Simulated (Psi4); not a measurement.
# ICl (iodine monochloride): levels of theory compared

Aim: a comparison of 4 runs (wB97X-3c/vDZP, revTPSSh-D3(BJ)/def2-TZVPP, B97M-V/def2-TZVPPD, CCSD(T)/def2-SVP) of ICl (iodine monochloride). 

The results are computed with Psi4 1.11.

4 further runs of the same task are left out: 4 set aside as unsound or not needed.

**Experimental background.**

All values here are compiled ones from reference works and refer to the gas.

Thermochemistry gives a small positive enthalpy of formation from the elements. At 298 K it is 17.5 ± 0.1 kJ/mol [2], and another compilation has a standard value of 4.25 kcal/mol [1], about 18 kJ/mol. At 0 K the values are 19.1 ± 0.1 kJ/mol [2] and 4.574 ± 0.025 kcal/mol [3], which agree within their uncertainties. The reference state of iodine is the crystal, so a calculated formation enthalpy also needs the energy of solid iodine; the dissociation energy avoids this.

For dissociation into atoms, compiled thermochemical data give 49.6 kcal/mol at 298 K [4]. This is slightly low for that temperature, where the usual value is a little over 50 kcal/mol. Other compilations give an experimental bond energy of 50.5 kcal/mol [5] and a dissociation energy of 2.16 eV [6], about 50 kcal/mol. A static calculation without spin-orbit coupling overestimates the dissociation energy by roughly 0.35 eV, mostly because it misses the fine-structure lowering of the free iodine atom, and by a further 0.02 eV or so if zero-point energy is omitted.

Ionisation of the molecule requires 10.088 ± 0.01 eV [2].

For the bond length, a compilation based mainly on molecular spectroscopy gives 2.32 Å [7], and another gives 2.3207 Å [8].

Hyperfine structure in the microwave rotational spectrum gives a ³⁵Cl quadrupole coupling constant, eQq/h, of −82.5 MHz [10]; the same magnitude appears in a second compilation [9]. This is an older result, and later work gives about −86 MHz. For ¹²⁷I the compiled magnitude is 2944 MHz [9], also an old value, with later measurements slightly smaller.

Sources

[1] a printed reference work, on standard formation enthalpies of inorganic substances
[2] a printed reference work, on gas-phase ionization energies and ion thermochemistry of chlorine compounds
[3] a printed reference work, on enthalpies of formation of small gas molecules
[4] a printed reference work, on bond dissociation energies of gaseous molecules
[5] a printed reference work, on polar covalence and bond energies of gaseous halides
[6] a printed reference work, on electron affinities and diatomic molecule dissociation energies
[7] a printed reference work, on bond energies and bond lengths of simple molecules
[8] a printed reference work, on bond force constants and lengths of diatomic molecules
[9] a printed reference work, on nuclear quadrupole coupling in diatomic halides
[10] a printed reference work, on nuclear quadrupole coupling constants and chemical bonding

The runs below aren't set against these values.

**1. The system as given**

ICl has 2 atoms, charge 0, and is taken as a singlet. As SMILES, `ClI`. The shape is that of a GFN2-xTB optimisation.

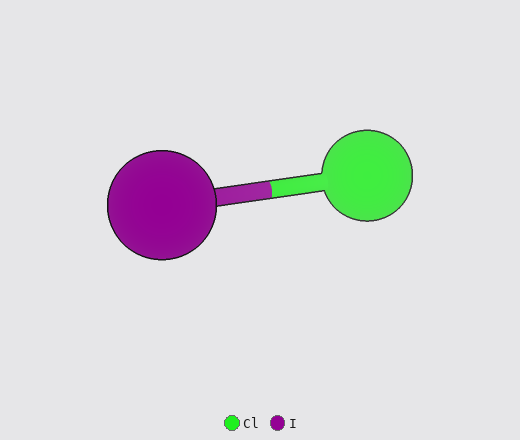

The structure, seen from a chosen angle (chlorine green, iodine purple).

**2. Energy and forces at wB97X-3c/vDZP (density fitting, core potential) (run 1)**

cli.json reads:

```json
{
  "schema_name": "qcschema_input",
  "schema_version": 1,
  "molecule": {
    "schema_name": "qcschema_molecule",
    "schema_version": 2,
    "symbols": ["Cl", "I"],
    "geometry": [0.0, 0.0, 0.0, 0.0, 0.0, 4.3586911],
    "molecular_charge": 0,
    "molecular_multiplicity": 1
  },
  "driver": "gradient",
  "model": {
    "method": "wb97x-3c",
    "basis": "(auto)"
  },
  "keywords": {
    "reference": "rks",
    "scf_type": "df",
    "level_shift": 0.1,
    "s_orthogonalization": "canonical",
    "print": 2,
    "maxiter": 60
  }
}
```

Started as:

```bash
$ psi4 --qcschema cli.json -n 1 --memory 1600MB
```

stdout:

```text
[...]
  Running in c2v symmetry.
[...]
  Nuclear repulsion =   11.241907002769709
[...]
  Multiplicity = 1
[...]
  Nalpha       = 7
  Nbeta        = 7
[...]
   @DF-RKS iter   1:   -26.38186158034502   -1.33818e+00   1.65825e-02 DIIS/ADIIS/SHIFT
[...]
   @DF-RKS iter  10:   -26.43608490882977   -7.53175e-13   3.09885e-09 DIIS
[...]
  @DF-RKS Final Energy:   -26.43608490882977
   => Energetics <=
    Nuclear Repulsion Energy =             11.2419070027697092
    One-Electron Energy =                 -65.7129357626809565
    Two-Electron Energy =                  30.7296868670868193
    DFT Exchange-Correlation Energy =      -2.6927588966049152
    Empirical Dispersion Energy =          -0.0019841194004219
    VV10 Nonlocal Energy =                  0.0000000000000000
    Total Energy =                        -26.4360849088297662
[...]
 Multipole Moments:
 ------------------------------------------------------------------------------------
     Multipole            Electronic (a.u.)      Nuclear  (a.u.)        Total (a.u.)
 ------------------------------------------------------------------------------------
 L = 1.  Multiply by 2.5417464519 to convert [e a0] to [Debye]
 Dipole X            :          0.0000000            0.0000000            0.0000000
 Dipole Y            :          0.0000000            0.0000000            0.0000000
 Dipole Z            :         17.8197989          -17.3285670            0.4912318
 Magnitude           :                                                    0.4912318
[...]
  -Total Gradient:
     Atom            X                  Y                   Z
    ------   -----------------  -----------------  -----------------
       1       -0.000000000000     0.000000000000     0.012224943492
       2        0.000000000000     0.000000000000    -0.012279172994
[...]
```

The result, in JSON:

```text
{
 "driver": "gradient",
 "model": {
  "method": "wb97x-3c",
  "basis": "(auto)"
 },
 "success": true,
 "return_result": [-4.930380657631324e-32, 0.0, 0.012224943492186892, 1.232595164407831e-32, 0.0, -0.012279172994304978],
 "properties": {
  "calcinfo_nbasis": 26,
  "calcinfo_nmo": 26,
  "calcinfo_nalpha": 7,
  "calcinfo_nbeta": 7,
  "calcinfo_natom": 2,
  "nuclear_repulsion_energy": 11.24190700276971,
  "return_energy": -26.436084908829766,
  "return_gradient": [-4.930380657631324e-32, 0.0, 0.012224943492186892, 1.232595164407831e-32, 0.0, -0.012279172994304978],
  "scf_one_electron_energy": -65.71293576268096,
  "scf_two_electron_energy": 30.72968686708682,
  "scf_xc_energy": -2.692758896604915,
  "scf_dispersion_correction_energy": -0.001984119400421852,
  "scf_dipole_moment": [0.0, 0.0, 0.4912318229865065],
  "scf_total_energy": -26.436084908829766,
  "scf_total_gradient": [-4.930380657631324e-32, 0.0, 0.012224943492186892, 1.232595164407831e-32, 0.0, -0.012279172994304978],
  "scf_iterations": 10
 }
}
```

Run time: 3.6 s. Hardware: 1 thread of Intel Xeon 6975P-C (Granite Rapids), shared host; peak memory 0.24 GiB.

**3. Energy and one-electron properties at revTPSSh-D3(BJ)/def2-TZVPP (density fitting, core potential, C-PCM dimethylsulfoxide) (run 2)**

job.py reads:

```python
import psi4

psi4.set_memory(1600000000)
psi4.set_num_threads(1)
psi4.set_output_file('run.log', False)

geom = psi4.geometry("""
0 1
Cl     0.000000     0.000000     0.000000
I      0.000000     0.000000     2.306520
symmetry c1
no_reorient
no_com
""")

options = {'reference': 'rks', 'scf_type': 'disk_df', 'screening': 'density', 'pcm': True}
psi4.set_options(options)
psi4.pcm_helper("""
  Units = Angstrom
  Medium {
    SolverType = CPCM
    Solvent = DMSO
  }
  Cavity {
    Type = GePol
    RadiiSet = Bondi
    Scaling = True
    Area = 0.3
    Mode = Implicit
  }
""")

E, wfn = psi4.energy('revtpssh-d3(bj)/def2-TZVPP', molecule=geom, return_wfn=True)
psi4.oeprop(wfn, 'LOWDIN_CHARGES', 'MAYER_INDICES', title='REVTPSSH-D3(BJ)')
print('E =', round(E, 9))
for k, v in sorted(psi4.core.scalar_variables().items()):
    print(f'{k:45s} {v:18.10f}')
```

Started as:

```bash
$ python job.py
```

run.log:

```text
[...]
    !!!  WARNING: ECP capability is in beta. Please check occupations closely.  !!!
[...]
  Running in c1 symmetry.
[...]
  Nuclear repulsion =   97.506336183839736
[...]
  Multiplicity = 1
[...]
  Nalpha       = 21
  Nbeta        = 21
[...]
    Number of basis functions: 92
[...]
   @DF-RKS iter   1:  -757.31583193248116   -2.03518e+00   8.47389e-03 ADIIS/DIIS
[...]
   @DF-RKS iter   8:  -757.54662453681226   -4.22905e-08   8.80933e-07 DIIS
[...]
  @DF-RKS Final Energy:  -757.54662453681226
   => Energetics <=
    Nuclear Repulsion Energy =             97.5063361838397356
    One-Electron Energy =               -1347.1428655762779272
    Two-Electron Energy =                 537.3034010011978125
    DFT Exchange-Correlation Energy =     -45.2082881392891807
    Empirical Dispersion Energy =          -0.0025805001625829
    VV10 Nonlocal Energy =                  0.0000000000000000
    PCM Polarization Energy =              -0.0026275061201413
    Total Energy =                       -757.5466245368122600
[...]
 Multipole Moments:
 ------------------------------------------------------------------------------------
     Multipole            Electronic (a.u.)      Nuclear  (a.u.)        Total (a.u.)
 ------------------------------------------------------------------------------------
 L = 1.  Multiply by 2.5417464519 to convert [e a0] to [Debye]
 Dipole X            :          0.0000000            0.0000000            0.0000000
 Dipole Y            :          0.0000000            0.0000000            0.0000000
 Dipole Z            :       -108.3788964          108.9672776            0.5883812
 Magnitude           :                                                    0.5883812
[...]
```

The script printed:

```text
E = -757.546624537
CURRENT ENERGY                                   -757.5466245368
CURRENT REFERENCE ENERGY                         -757.5466245368
DD SOLVATION ENERGY                                 0.0000000000
DFT FUNCTIONAL TOTAL ENERGY                      -757.5414165305
DFT TOTAL ENERGY                                 -757.5439970307
DFT VV10 ENERGY                                     0.0000000000
DFT XC ENERGY                                     -45.2082881393
DISPERSION CORRECTION ENERGY                       -0.0025805002
GRID ELECTRONS ALPHA                               20.9999986726
GRID ELECTRONS BETA                                20.9999986726
GRID ELECTRONS TOTAL                               41.9999973453
NUCLEAR REPULSION ENERGY                           97.5063361838
ONE-ELECTRON ENERGY                             -1347.1428655763
PCM POLARIZATION ENERGY                            -0.0026275061
PE ENERGY                                           0.0000000000
REVTPSSH-D3(BJ) DISPERSION CORRECTION ENERGY       -0.0025805002
SCF ITERATION ENERGY                             -757.5466245368
SCF ITERATIONS                                      8.0000000000
SCF TOTAL ENERGY                                 -757.5466245368
TWO-ELECTRON ENERGY                               537.3034010012
XC GRID RADIAL POINTS                              75.0000000000
XC GRID SPHERICAL POINTS                          302.0000000000
XC GRID TOTAL POINTS                            41559.0000000000
```

Run time: 6.3 s. Hardware: 1 thread of Intel Xeon 6975P-C (Granite Rapids), shared host; peak memory 0.47 GiB.

Atomic charges (e):

```
atom  Löwdin
 Cl1  -0.072
  I2  +0.072
```

Run 3 isn't shown in full; the table further down has it.

**4. The energy at CCSD(T)/def2-SVP (core potential) (run 4)**

cli.xyz reads:

```xyz
2
ClI
Cl     0.000000     0.000000     0.000000
I      0.000000     0.000000     2.306520
```

run.py reads:

```python
import numpy as np
from ase.calculators.psi4 import Psi4
from ase.io import read

mol = read('cli.xyz')
calc = Psi4(atoms=mol, method='ccsd(t)', basis='def2-SVP', memory='1600MB', num_threads=1, charge=0, multiplicity=1, label='cli')
calc.psi4.set_options({'puream': True, 'e_convergence': 1e-09, 'd_convergence': 1e-08, 'scf_type': 'pk', 'num_frozen_docc': 9})
mol.calc = calc

print(f'energy: {mol.get_potential_energy():.6f} eV')
```

Started as:

```bash
$ python run.py
```

cli.dat:

```text
[...]
    !!!  WARNING: ECP capability is in beta. Please check occupations closely.  !!!
[...]
  Running in c1 symmetry.
[...]
  Nuclear repulsion =   97.506336183839736
[...]
  Multiplicity = 1
[...]
  Nalpha       = 21
  Nbeta        = 21
[...]
    Number of basis functions: 44
[...]
   @RHF iter   1:  -755.94401728538037   -3.48680e+00   6.11555e-03 ADIIS/DIIS
[...]
   @RHF iter  11:  -755.99126106697850   -1.10276e-11   9.01188e-09 DIIS
[...]
  @RHF Final Energy:  -755.99126106697850
   => Energetics <=
    Nuclear Repulsion Energy =             97.5063361838397356
    One-Electron Energy =               -1346.5709277084345104
    Two-Electron Energy =                 493.0733304576162936
    Total Energy =                       -755.9912610669784954
[...]
 Multipole Moments:
 ------------------------------------------------------------------------------------
     Multipole            Electronic (a.u.)      Nuclear  (a.u.)        Total (a.u.)
 ------------------------------------------------------------------------------------
 L = 1.  Multiply by 2.5417464519 to convert [e a0] to [Debye]
 Dipole X            :          0.0000000            0.0000000            0.0000000
 Dipole Y            :          0.0000000            0.0000000            0.0000000
 Dipole Z            :         35.1559116          -34.5509367            0.6049749
 Magnitude           :                                                    0.6049749
[...]
      * MP2 total energy                      = -756.239986083254962
[...]
      * CCSD total energy                     = -756.261419745872217
[...]
      * CCSD(T) total energy                  = -756.267215636098058
```

On the terminal:

```text
energy: -20579.079142 eV
```

It took 5.4 s on 1 thread of Intel Xeon 6975P-C (Granite Rapids), shared host; peak memory 0.21 GiB.

**5. The series**

```
run                                                                                  level        task  integrals  energy (Eh)  dipole moment (D)  HOMO energy (eV)  LUMO energy (eV)  wall time
  1                                        wB97X-3c/vDZP (density fitting, core potential)    gradient         df   -26.436085               1.25            -10.19             -1.50      3.6 s
  2  revTPSSh-D3(BJ)/def2-TZVPP (density fitting, core potential, C-PCM dimethylsulfoxide)  properties    disk_df  -757.546625               1.50             -7.11             -3.66      6.3 s
  3                                                    B97M-V/def2-TZVPPD (core potential)  properties     direct  -757.783296               1.16             -6.96             -4.09       10 s
  4                                                      CCSD(T)/def2-SVP (core potential)      energy         pk  -756.267216                  –            -10.46              0.29      5.4 s
```

**6. Results**

| quantity | value |
| --- | --- |
| run 4: total energy | -756.26722 Eh |
| run 4: HOMO energy (Hartree–Fock orbitals) | -10.46 eV |
| run 4: LUMO energy (Hartree–Fock orbitals) | 0.29 eV |
| run 4: HOMO–LUMO gap (Hartree–Fock orbitals) | 10.76 eV |
| run 4: correlation energy (9 core orbitals frozen) | -276.0 mEh |
| run 4: (T) correction | -5.80 mEh |
| run 4: T1 diagnostic | 0.007 |

In words: Over runs 1, 2, 3 the dipole moment (its size) runs from 1.16 D (B97M-V/def2-TZVPPD) to 1.50 D (revTPSSh-D3(BJ)/def2-TZVPP). The two ends differ in method and basis and solvent. Over runs 1, 2, 3 the HOMO–LUMO gap runs from 2.88 eV (B97M-V/def2-TZVPPD) to 8.70 eV (wB97X-3c/vDZP). The two ends differ in method and basis. Totals of different functionals can't be ranked against each other. All runs together took 26 s, the longest 10 s.
